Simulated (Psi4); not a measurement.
# SnCl4 (tin tetrachloride): PBE/def2-SVP (core potential)

What is the energy change on altering one bond length of SnCl4 (tin tetrachloride) at PBE/def2-SVP (core potential)? 

The results are computed with Psi4 1.11.

22 further runs of the same task are left out: 19 that didn't finish, 3 set aside as unsound or not needed.

**Experimental background.**

Photoelectron spectroscopy of the gas gives a vertical ionisation energy of 12.13 ± 0.02 eV for the 1t₁ orbital, which is a chlorine lone-pair level by symmetry, and an adiabatic value of 11.88 ± 0.05 eV [1]. The vertical energies of the deeper 2t₂ and 2a₁ orbitals are 14.29 ± 0.01 and 17.36 ± 0.05 eV [1]. The vertical values correspond to a cation held at the geometry of the neutral molecule, the adiabatic one to a relaxed cation.

Vibrational spectroscopy of the gas places the symmetric stretch ν₁ (A₁) at 369.1 cm⁻¹ and the antisymmetric stretch ν₃ (F₂) at 408.2 cm⁻¹, with the bends ν₂ (E) at 95.2 cm⁻¹ and ν₄ (F₂) at 126.1 cm⁻¹ [4]. Anharmonicity puts observed stretching fundamentals slightly below harmonic wavenumbers. The choice of chlorine isotope matters more: only chlorine moves in ν₁, so replacing all ³⁵Cl by ³⁷Cl lowers it by about 10 cm⁻¹.

Gas-phase structural work gives an Sn–Cl bond length of 2.281 Å [2], which fixes the whole geometry of the tetrahedral molecule. Vibrational averaging tends to make a measured bond length slightly longer than the equilibrium distance found by minimising the energy.

Compiled thermochemistry gives a standard enthalpy of formation from the elements of −471.5 kJ/mol [3]. This refers to the gaseous molecule and not to the liquid, the usual form of the compound at room temperature, whose enthalpy of formation is more negative.

Sources

[1] a printed reference work, on photoelectron ionization energies of small inorganic molecules
[2] a printed reference work, on bond lengths and angles of gas-phase molecules
[3] a printed reference work, on standard thermochemical data of inorganic compounds
[4] a printed reference work, on vibrational frequencies of tetrahedral halogeno compounds

The runs below aren't set against these values.

**1. The structure to begin with**

The species is SnCl4 (5 atoms), meant as a singlet with charge 0. As SMILES, `[Cl][Sn]([Cl])([Cl])[Cl]`. The coordinates come from a PBE0-D4/def2-TZVP relaxation.

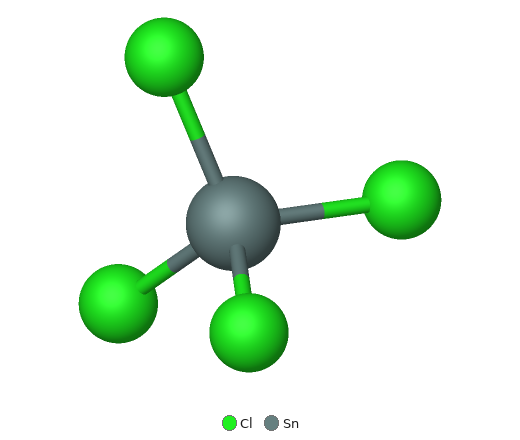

The structure, seen from a chosen angle (chlorine green, tin teal).

**2. The energy at PBE/def2-SVP (core potential)**

Contents of cl4sn.inp:

```
memory 2.2 GB

molecule molecule1 {
  0 1
  Cl    -1.096620    -0.161700     2.000940
  Sn    -0.000010     0.000000    -0.000030
  Cl     1.898840    -1.273760     0.066050
  Cl    -1.361990    -0.748170    -1.678550
  Cl     0.559780     2.183620    -0.388420
  units angstrom
  symmetry c1
}

set reference rks
set puream true
set e_convergence 1e-09
set d_convergence 1e-08
set scf_type pk
set dft_radial_points 99
set dft_spherical_points 590

result, w = energy("pbe/def2-SVP", return_wfn=True)
oeprop(w, "MAYER_INDICES", "MULLIKEN_CHARGES", "WIBERG_LOWDIN_INDICES", title="PBE")
```

Launch:

```bash
psi4 -n 1 cl4sn.inp cl4sn.out
```

cl4sn.out:

```text
[...]
    !!!  WARNING: ECP capability is in beta. Please check occupations closely.  !!!
[...]
  Running in c1 symmetry.
[...]
  Nuclear repulsion =  591.733398551291884
[...]
  Multiplicity = 1
[...]
  Nalpha       = 45
  Nbeta        = 45
[...]
    Number of basis functions: 98
[...]
   @RKS iter   1: -2053.83260759902214   -8.49397e-01   4.52953e-03 DIIS/ADIIS
[...]
   @RKS iter  10: -2053.93004233683814   -7.27596e-12   1.93677e-09 DIIS
[...]
    Orbital Energies [Eh]
    ---------------------
    Doubly Occupied:
       1A   -100.662351     2A   -100.662277     3A   -100.662272
       4A   -100.662269     5A     -9.197853     6A     -9.197796
       7A     -9.197790     8A     -9.197786     9A     -7.027368
      10A     -7.027353    11A     -7.027349    12A     -7.027343
      13A     -7.018349    14A     -7.018347    15A     -7.018343
      16A     -7.018327    17A     -7.018325    18A     -7.018322
      19A     -7.018319    20A     -7.018317    21A     -4.987961
      22A     -3.369060    23A     -3.369060    24A     -3.369060
      25A     -1.037913    26A     -1.037911    27A     -1.037910
      28A     -1.031076    29A     -1.031076    30A     -0.786875
      31A     -0.753297    32A     -0.753290    33A     -0.753285
      34A     -0.495932    35A     -0.379794    36A     -0.379789
[...]
  @RKS Final Energy: -2053.93004233683814
   => Energetics <=
    Nuclear Repulsion Energy =            591.7333985512918844
    One-Electron Energy =               -4097.1187438835613648
    Two-Electron Energy =                1581.8592983744474623
    DFT Exchange-Correlation Energy =    -130.4039953790159814
    Empirical Dispersion Energy =           0.0000000000000000
    VV10 Nonlocal Energy =                  0.0000000000000000
    Total Energy =                      -2053.9300423368381416
[...]
 Multipole Moments:
 ------------------------------------------------------------------------------------
     Multipole            Electronic (a.u.)      Nuclear  (a.u.)        Total (a.u.)
 ------------------------------------------------------------------------------------
 L = 1.  Multiply by 2.5417464519 to convert [e a0] to [Debye]
 Dipole X            :         -0.0005087            0.0004616           -0.0000471
 Dipole Y            :          0.0000934           -0.0000923            0.0000011
 Dipole Z            :         -0.0014512            0.0012924           -0.0001588
 Magnitude           :                                                    0.0001657
[...]
  Mulliken Charges: (a.u.)
   Center  Symbol    Alpha    Beta     Spin     Total
       1    CL     8.58904  8.58904  0.00000 -0.17807
       2    SN    10.64389 10.64389  0.00000  0.71222
       3    CL     8.58903  8.58903  0.00000 -0.17806
       4    CL     8.58902  8.58902  0.00000 -0.17803
       5    CL     8.58903  8.58903  0.00000 -0.17805
   Total alpha = 45.00000, Total beta = 45.00000, Total charge = -0.00000
  Mayer Bond Indices:
[...]
```

Run time: 8.1 s. Hardware: 1 thread of Intel Xeon 6975P-C (Granite Rapids), shared host; peak memory 0.87 GiB.

**3. The distorted shape**

Contents of cl4sn.xyz:

```xyz
5
Cl4Sn
Cl    -0.415626     0.212387     2.840205
Sn     0.680984     0.374087     0.839235
Cl     2.579834    -0.899673     0.905315
Cl    -1.361990    -0.748170    -1.678550
Cl     1.240774     2.557707     0.450845
```

Contents of calc.py:

```python
import psi4

psi4.set_memory('2200 MB')
psi4.set_num_threads(1)
psi4.core.set_output_file('psi4.out', False)

with open('cl4sn.xyz') as f:
    atoms = ''.join(f.readlines()[2:])
m = psi4.geometry('0 1\n' + atoms + 'symmetry c1\nno_reorient\nno_com')

options = {'basis': 'def2-SVP', 'puream': True, 'e_convergence': 1e-09, 'd_convergence': 1e-08, 'scf_type': 'pk', 'dft_radial_points': 99, 'dft_spherical_points': 590}
psi4.set_options(options)

result, w = psi4.energy("PBE", return_wfn=True)
psi4.oeprop(w, "MAYER_INDICES", "LOWDIN_CHARGES", "MULLIKEN_CHARGES")
print(f'total energy {result:.8f} hartree = {result * 27.211386:.5f} eV')
for k, v in sorted(psi4.core.scalar_variables().items()):
    print(f'{k:45s} {v:18.10f}')
```

Launch:

```bash
python calc.py
```

psi4.out (excerpt; [...] marks lines left out):

```text
[...]
  Running in c1 symmetry.
[...]
  Nuclear repulsion =  537.359501363534491
[...]
  Multiplicity = 1
[...]
  Nalpha       = 45
  Nbeta        = 45
[...]
    Number of basis functions: 98
[...]
   @RKS iter   1: -2053.74963431450396   -1.06418e+00   4.41919e-03 DIIS/ADIIS
[...]
   @RKS iter  15: -2053.84827423804609   -7.04858e-11   8.78673e-09 DIIS
[...]
  @RKS Final Energy: -2053.84827423804609
   => Energetics <=
    Nuclear Repulsion Energy =            537.3595013635344912
    One-Electron Energy =               -3988.1322388962494188
    Two-Electron Energy =                1527.2165407067723208
    DFT Exchange-Correlation Energy =    -130.2920774121036516
    Empirical Dispersion Energy =           0.0000000000000000
    VV10 Nonlocal Energy =                  0.0000000000000000
    Total Energy =                      -2053.8482742380460877
[...]
 Multipole Moments:
 ------------------------------------------------------------------------------------
     Multipole            Electronic (a.u.)      Nuclear  (a.u.)        Total (a.u.)
 ------------------------------------------------------------------------------------
 L = 1.  Multiply by 2.5417464519 to convert [e a0] to [Debye]
 Dipole X            :        -93.1475557           93.9430327            0.7954770
 Dipole Y            :        -51.1679894           51.6049831            0.4369937
 Dipole Z            :       -114.7957362          115.7760080            0.9802718
 Magnitude           :                                                    1.3359192
[...]
  Mulliken Charges: (a.u.)
   Center  Symbol    Alpha    Beta     Spin     Total
       1    CL     8.57073  8.57073  0.00000 -0.14146
       2    SN    10.65314 10.65314  0.00000  0.69373
       3    CL     8.57073  8.57073  0.00000 -0.14145
       4    CL     8.63468  8.63468  0.00000 -0.26937
       5    CL     8.57072  8.57072  0.00000 -0.14145
   Total alpha = 45.00000, Total beta = 45.00000, Total charge =  0.00000
  Lowdin Charges: (a.u.)
   Center  Symbol    Alpha    Beta     Spin     Total
       1    CL     8.48182  8.48182  0.00000  0.03636
[...]
```

Standard output:

```text
total energy -2053.84827424 hartree = -55888.05818 eV
CURRENT ENERGY                                  -2053.8482742380
CURRENT REFERENCE ENERGY                        -2053.8482742380
DD SOLVATION ENERGY                                 0.0000000000
DFT FUNCTIONAL TOTAL ENERGY                     -2053.8482742380
DFT TOTAL ENERGY                                -2053.8482742380
DFT VV10 ENERGY                                     0.0000000000
DFT XC ENERGY                                    -130.2920774121
GRID ELECTRONS ALPHA                               45.0000002149
GRID ELECTRONS BETA                                45.0000002149
GRID ELECTRONS TOTAL                               90.0000004297
NUCLEAR REPULSION ENERGY                          537.3595013635
ONE-ELECTRON ENERGY                             -3988.1322388962
PCM POLARIZATION ENERGY                             0.0000000000
PE ENERGY                                           0.0000000000
SCF ITERATION ENERGY                            -2053.8482742380
SCF ITERATIONS                                     15.0000000000
SCF TOTAL ENERGY                                -2053.8482742380
TWO-ELECTRON ENERGY                              1527.2165407068
XC GRID RADIAL POINTS                              99.0000000000
XC GRID SPHERICAL POINTS                          590.0000000000
XC GRID TOTAL POINTS                           272145.0000000000
```

It took 9.9 s on 1 thread of Intel Xeon 6975P-C (Granite Rapids), shared host; peak memory 0.84 GiB.

**4. Summary of results**

At PBE/def2-SVP (core potential):

```
                                                           quantity           value
                                          first shape: total energy  -2053.93004 Eh
                                         first shape: dipole moment          0.00 D
                                           first shape: HOMO energy        -8.09 eV
                                           first shape: LUMO energy        -3.91 eV
                                         first shape: HOMO–LUMO gap         4.18 eV
                                      distorted shape: total energy  -2053.84827 Eh
                                     distorted shape: dipole moment          3.40 D
                                       distorted shape: HOMO energy        -6.40 eV
                                       distorted shape: LUMO energy        -5.98 eV
                                     distorted shape: HOMO–LUMO gap         0.41 eV
energy change with the Sn2–Cl4 bond stretched from 2.287 to 3.431 Å        2.225 eV
```

**Reading.** With the Sn2–Cl4 bond stretched from 2.287 to 3.431 Å the energy rises by 2.23 eV (51 kcal/mol). The first shape isn't relaxed at this level, so the change isn't measured from a minimum. A restricted reference can't describe the breaking bond well at this length. Mulliken charges (first shape) run from -0.18 on Cl1 to +0.71 on Sn2; they depend strongly on the basis.
